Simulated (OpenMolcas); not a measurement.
# BrF (SMILES FBr) at 6 levels

We compute a comparison of 6 runs (BHLYP/cc-pVTZ, BLYP/cc-pVTZ, PBE0/cc-pVTZ, SVWN5/cc-pVTZ, revPBE/cc-pVTZ, MP2/cc-pVTZ) of BrF. 

The calculation is run with OpenMolcas 26.06.

**What is known from experiment.**

All values here are compiled ones for gaseous BrF, better suited to checking a calculation broadly than to fine tests.

The bond length is given as 1.76 Å, mainly from molecular spectroscopy [4], and as 1.7556 Å [5]. The second is an older value, slightly below the usual equilibrium length of 1.76 Å, so its last two digits should carry little weight.

The bond dissociation energy is 59.4 kcal/mol at 298 K [9]. The same figure recurs elsewhere [10][11] and counts once; it is old, and some later compilations give more. A static calculation without spin-orbit coupling should come out roughly 4 kcal/mol higher, mostly because of the splitting in atomic bromine. Zero-point energy, about 1 kcal/mol, is nearly cancelled by the thermal correction to 298 K.

The formation enthalpy is −58.6 kJ/mol at 298.15 K [1], −12.1 ± 0.4 kcal/mol (about −51 kJ/mol) at 0 K [3], and −93.8 kJ/mol in another compilation [2]. The first two agree once the heat content of the elements, chiefly condensed bromine, is allowed for. Combined with the enthalpies of the gaseous atoms, −58.6 kJ/mol also reproduces the dissociation energy above, whereas −93.8 kJ/mol would require a bond stronger by some 35 kJ/mol and is doubtful.

The dipole moment is listed as 1.42 D [6] and 1.29 D [7]. The lower figure is an old microwave value, and later measurements support the higher.

The ⁷⁹Br quadrupole coupling is 1089.0 MHz in magnitude [8], an old value that tests the size of the computed field gradient but not its sign.

Sources

[1] a printed reference work, on standard electrode potentials and thermochemical data tables
[2] a printed reference work, on standard thermodynamic properties of inorganic substances
[3] a printed reference work, on enthalpies of formation of small gas molecules
[4] a printed reference work, on bond energies and bond lengths of simple molecules
[5] a printed reference work, on bond force constants and lengths of diatomic molecules
[6] a printed reference work, on molecular shape, bond polarity and dipole moments
[7] a printed reference work, on preparation and properties of halogen fluorides
[8] a printed reference work, on nuclear quadrupole coupling in diatomic halides
[9] a printed reference work, on bond dissociation energies of gaseous molecules
[10] a printed reference work, on lone pairs, electronegativity and diatomic bond energies
[11] a printed reference work, on thermodynamic properties of gaseous interhalogen compounds

This is context; the session makes no direct comparison.

### Step 1. Starting point

BrF has 2 atoms, charge 0, and is taken as a singlet. As SMILES, `FBr`. The shape is that of a PBE0-D4/def2-TZVP optimisation.

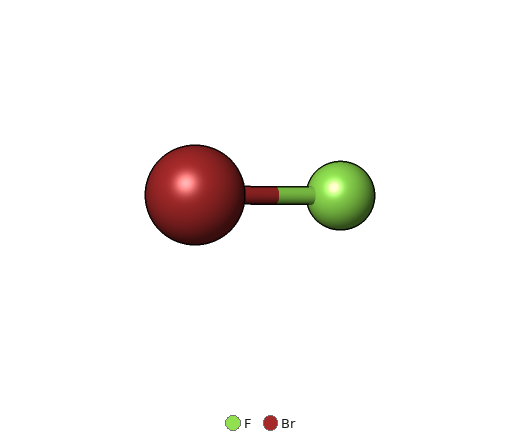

The structure, seen from a chosen angle (fluorine green, bromine red).

### Step 2. Energy and forces at BHLYP/cc-pVTZ (run 1)

Input file run.input:

```
&GATEWAY
BasLib=$CurrDir
Coord
2
angstrom
F        0.000000       0.000000       0.023210
Br       0.000000       0.000000       1.776730
Basis=cc-pVTZ
Group=NoSym
&SEWARD
GridInput
Grid=UltraFine
End of Grid
&SCF
KSDFT=HYB_GGA_XC_BHANDHLYP
Thresholds=1e-10 1e-07 1e-07 1e-05
PrOrbitals=1 1
&ALASKA
```

The basis set cc-pVTZ is read from a file made from the Basis Set Exchange's data (not shown).

Command:

```
$ export MOLCAS_MEM=1860
$ pymolcas run.input > run.log
```

Output:

```text
--- Start Module: gateway ---
[...]
--- Stop Module: gateway /rc=_RC_ALL_IS_WELL_ ---
[...]
      Basis functions           73
[...]
--- Start Module: scf ---
[...]
       Convergence after  12 Iterations
[...]
::    Total KS-DFT energy                           -2673.9685368920
[...]
      Total spin, S                                     0.0000000000
[...]
      Total electronic charge=   44.000000
      Total            charge=   -0.000000
[...]
      Dipole Moment (debye):
      Origin of the operator (angstrom)=    0.0000    0.0000    1.4365
                   X= -2.9245E-15               Y= -1.9381E-15               Z=  1.5330E+00           Total=  1.5330E+00
      Quadrupole Moment (debye*angstrom):
[...]
--- Stop Module: scf /rc=_RC_ALL_IS_WELL_ ---
[...]
--- Start Module: alaska ---
[...]
 *              Molecular gradients               *
 **************************************************
  Irreducible representation: a
 ------------------------------------------------------------------------------------------
                              X                       Y                       Z
 ------------------------------------------------------------------------------------------
  F1               -9.97015125142315E-16   -2.43185837470857E-15   -6.95246809873851E-03
  BR2               9.97155705728194E-16    2.42659256278140E-15    6.95246809872430E-03
 ------------------------------------------------------------------------------------------
--- Stop Module: alaska /rc=_RC_ALL_IS_WELL_ ---
[...]
```

Wall time 11 s (1 thread of Intel Xeon 6975P-C (Granite Rapids), shared host); peak memory 0.43 GiB.

### Step 3. Energy and gradient at BLYP/cc-pVTZ (run 2)

Input file test.input:

```
&GATEWAY
  BasLib=$CurrDir
  Coord
  2
  angstrom
  F        0.000000       0.000000       0.023210
  Br       0.000000       0.000000       1.776730
  Basis=cc-pVTZ
  Group=NoSym

&SEWARD
  GridInput
  Grid=UltraFine
  End of Grid

&SCF
  KSDFT=BLYP
  Thresholds=1e-10 1e-07 1e-07 1e-05
  PrOrbitals=1 1

&ALASKA
```

The basis set cc-pVTZ is read from a file made from the Basis Set Exchange's data (not shown).

Command:

```
$ export MOLCAS_MEM=1860
$ pymolcas test.input > test.log
```

Output:

```text
--- Start Module: gateway ---
[...]
--- Stop Module: gateway /rc=_RC_ALL_IS_WELL_ ---
[...]
      Basis functions           73
[...]
--- Start Module: scf ---
[...]
       Convergence after  14 Iterations
[...]
::    Total KS-DFT energy                           -2674.0458027046
[...]
      Total spin, S                                     0.0000000000
[...]
      Total electronic charge=   44.000000
      Total            charge=   -0.000000
[...]
      Dipole Moment (debye):
      Origin of the operator (angstrom)=    0.0000    0.0000    1.4365
                   X= -1.9224E-15               Y=  9.6539E-15               Z=  1.2598E+00           Total=  1.2598E+00
      Quadrupole Moment (debye*angstrom):
[...]
--- Stop Module: scf /rc=_RC_ALL_IS_WELL_ ---
[...]
--- Start Module: alaska ---
[...]
 *              Molecular gradients               *
 **************************************************
  Irreducible representation: a
 ------------------------------------------------------------------------------------------
                              X                       Y                       Z
 ------------------------------------------------------------------------------------------
  F1               -4.49600348756780E-15    8.43791630226573E-15    2.60191084480823E-02
  BR2               4.49490574693023E-15   -8.45935163856144E-15   -2.60191084480752E-02
 ------------------------------------------------------------------------------------------
--- Stop Module: alaska /rc=_RC_ALL_IS_WELL_ ---
[...]
```

Run time: 12 s. Hardware: 1 thread of Intel Xeon 6975P-C (Granite Rapids), shared host; peak memory 0.43 GiB.

Run 3 isn't shown in full; the table further down has it.

### Step 4. Energy and gradient at SVWN5/cc-pVTZ (run 4)

Input file calc.inp:

```
* BrF Kohn-Sham DFT
>>> EXPORT MOLCAS_PRINT=2
&GATEWAY
BASLIB=$CurrDir
BASISSET
F.cc-pVTZ....
F1 0.000000 0.000000 0.023210 angstrom
End of Basis
BASISSET
Br.cc-pVTZ....
Br2 0.000000 0.000000 1.776730 angstrom
End of Basis
&SEWARD
GRIDINPUT
Grid=UltraFine
End of Grid
&SCF
KSDFT=SVWN5
THRESHOLDS=1e-10 1e-07 1e-07 1e-05
PRORBITALS=1
&ALASKA
```

The basis set cc-pVTZ is read from a file made from the Basis Set Exchange's data (not shown).

Command:

```
$ export MOLCAS_MEM=1860
$ pymolcas calc.inp > calc.log
```

Output:

```text
--- Start Module: gateway ---
[...]
--- Stop Module: gateway /rc=_RC_ALL_IS_WELL_ ---
[...]
      Basis functions           73
[...]
--- Start Module: scf ---
[...]
       Convergence after  14 Iterations
[...]
::    Total KS-DFT energy                           -2669.8447234296
[...]
      Total spin, S                                     0.0000000000
[...]
      Total electronic charge=   44.000000
      Total            charge=   -0.000000
[...]
      Dipole Moment (debye):
      Origin of the operator (angstrom)=    0.0000    0.0000    1.4365
                   X= -7.3148E-15               Y= -3.0603E-14               Z=  1.2788E+00           Total=  1.2788E+00
      Quadrupole Moment (debye*angstrom):
[...]
--- Stop Module: scf /rc=_RC_ALL_IS_WELL_ ---
[...]
--- Start Module: alaska ---
[...]
 *              Molecular gradients               *
 **************************************************
  Irreducible representation: a
 ------------------------------------------------------------------------------------------
                              X                       Y                       Z
 ------------------------------------------------------------------------------------------
  F1               -2.59795768171702E-15   -1.99030096198905E-15    1.67001346973095E-03
  BR2               2.59816776563688E-15    1.99838931258626E-15   -1.67001346970252E-03
 ------------------------------------------------------------------------------------------
--- Stop Module: alaska /rc=_RC_ALL_IS_WELL_ ---
[...]
```

Wall time 9.6 s (1 thread of Intel Xeon 6975P-C (Granite Rapids), shared host); peak memory 0.43 GiB.

Run 5 isn't shown in full; the table further down has it.

### Step 5. The energy at MP2/cc-pVTZ (run 6)

Input file coord.xyz:

```xyz
2

F      0.000000     0.000000     0.023210
Br     0.000000     0.000000     1.776730
```

Input file test.inp:

```
* BrF MP2
&gateway
baslib = $CurrDir
coord = coord.xyz
basis = cc-pVTZ
group = NoSym
&seward
&scf
thresholds = 1e-10 1e-07 1e-07 1e-05
prorbitals = 1 2
&mbpt2
frozen = 10
```

The basis set cc-pVTZ is read from a file made from the Basis Set Exchange's data (not shown).

Command:

```
$ export MOLCAS_MEM=1860
$ pymolcas test.inp > test.log
```

Output:

```text
--- Start Module: gateway ---
[...]
--- Stop Module: gateway /rc=_RC_ALL_IS_WELL_ ---
[...]
      Basis functions           73
[...]
--- Start Module: scf ---
[...]
       Convergence after  13 Iterations
[...]
::    Total SCF energy                              -2671.8654569387
[...]
      Total spin, S                                     0.0000000000
[...]
      Total electronic charge=   44.000000
      Total            charge=   -0.000000
[...]
      Dipole Moment (debye):
      Origin of the operator (angstrom)=    0.0000    0.0000    1.4365
                   X=  3.8505E-15               Y= -3.4282E-15               Z=  1.7230E+00           Total=  1.7230E+00
      Quadrupole Moment (debye*angstrom):
[...]
--- Stop Module: scf /rc=_RC_ALL_IS_WELL_ ---
[...]
--- Start Module: mbpt2 ---
[...]
WARNING!
Default frozen orbitals as non valence orbitals is overwritten by user input.
Default values:  15
[...]
       Reference weight ( Cref**2 )         =        0.89401
::    Total MBPT2 energy                            -2672.3450796079
[...]
      Total MBPT2 calculations                           0.08      0.09
--- Stop Module: mbpt2 /rc=_RC_ALL_IS_WELL_ ---
[...]
```

Run time: 2.9 s. Hardware: 1 thread of Intel Xeon 6975P-C (Granite Rapids), shared host; peak memory 0.43 GiB.

### Step 6. The series

| run | level | task | integration grid | energy (Eh) | dipole moment (D) of the reference | HOMO energy (eV) | LUMO energy (eV) | wall time |
| --- | --- | --- | --- | --- | --- | --- | --- | --- |
| 1 | BHLYP/cc-pVTZ | gradient | UltraFine | -2673.968537 | 1.53 | -10.16 | -2.08 | 11 s |
| 2 | BLYP/cc-pVTZ | gradient | UltraFine | -2674.045803 | 1.26 | -7.15 | -4.27 | 12 s |
| 3 | PBE0/cc-pVTZ | gradient | UltraFine | -2673.623672 | 1.35 | -8.81 | -3.27 | 8.4 s |
| 4 | SVWN5/cc-pVTZ | gradient | UltraFine | -2669.844723 | 1.28 | -7.46 | -4.68 | 9.6 s |
| 5 | revPBE/cc-pVTZ | gradient | UltraFine | -2673.767020 | 1.19 | -7.23 | -4.29 | 10 s |
| 6 | MP2/cc-pVTZ | energy | – | -2672.345080 | 1.72 | -12.28 | 0.94 | 2.9 s |

### Step 7. What came out

```
                                           quantity           value
                                run 6: total energy  -2672.34508 Eh
          run 6: dipole moment (mean-field density)          1.72 D
         run 6: HOMO energy (Hartree–Fock orbitals)       -12.28 eV
         run 6: LUMO energy (Hartree–Fock orbitals)         0.94 eV
       run 6: HOMO–LUMO gap (Hartree–Fock orbitals)        13.22 eV
run 6: correlation energy (10 core orbitals frozen)      -479.6 mEh
```

In words: Over runs 1, 2, 3, 4, 5 the dipole moment (its size) runs from 1.19 D (revPBE/cc-pVTZ) to 1.53 D (BHLYP/cc-pVTZ). Over runs 1, 2, 3, 4, 5 the HOMO–LUMO gap runs from 2.79 eV (SVWN5/cc-pVTZ) to 8.08 eV (BHLYP/cc-pVTZ). Totals of different functionals can't be ranked against each other. All runs together took 54 s, the longest 12 s.
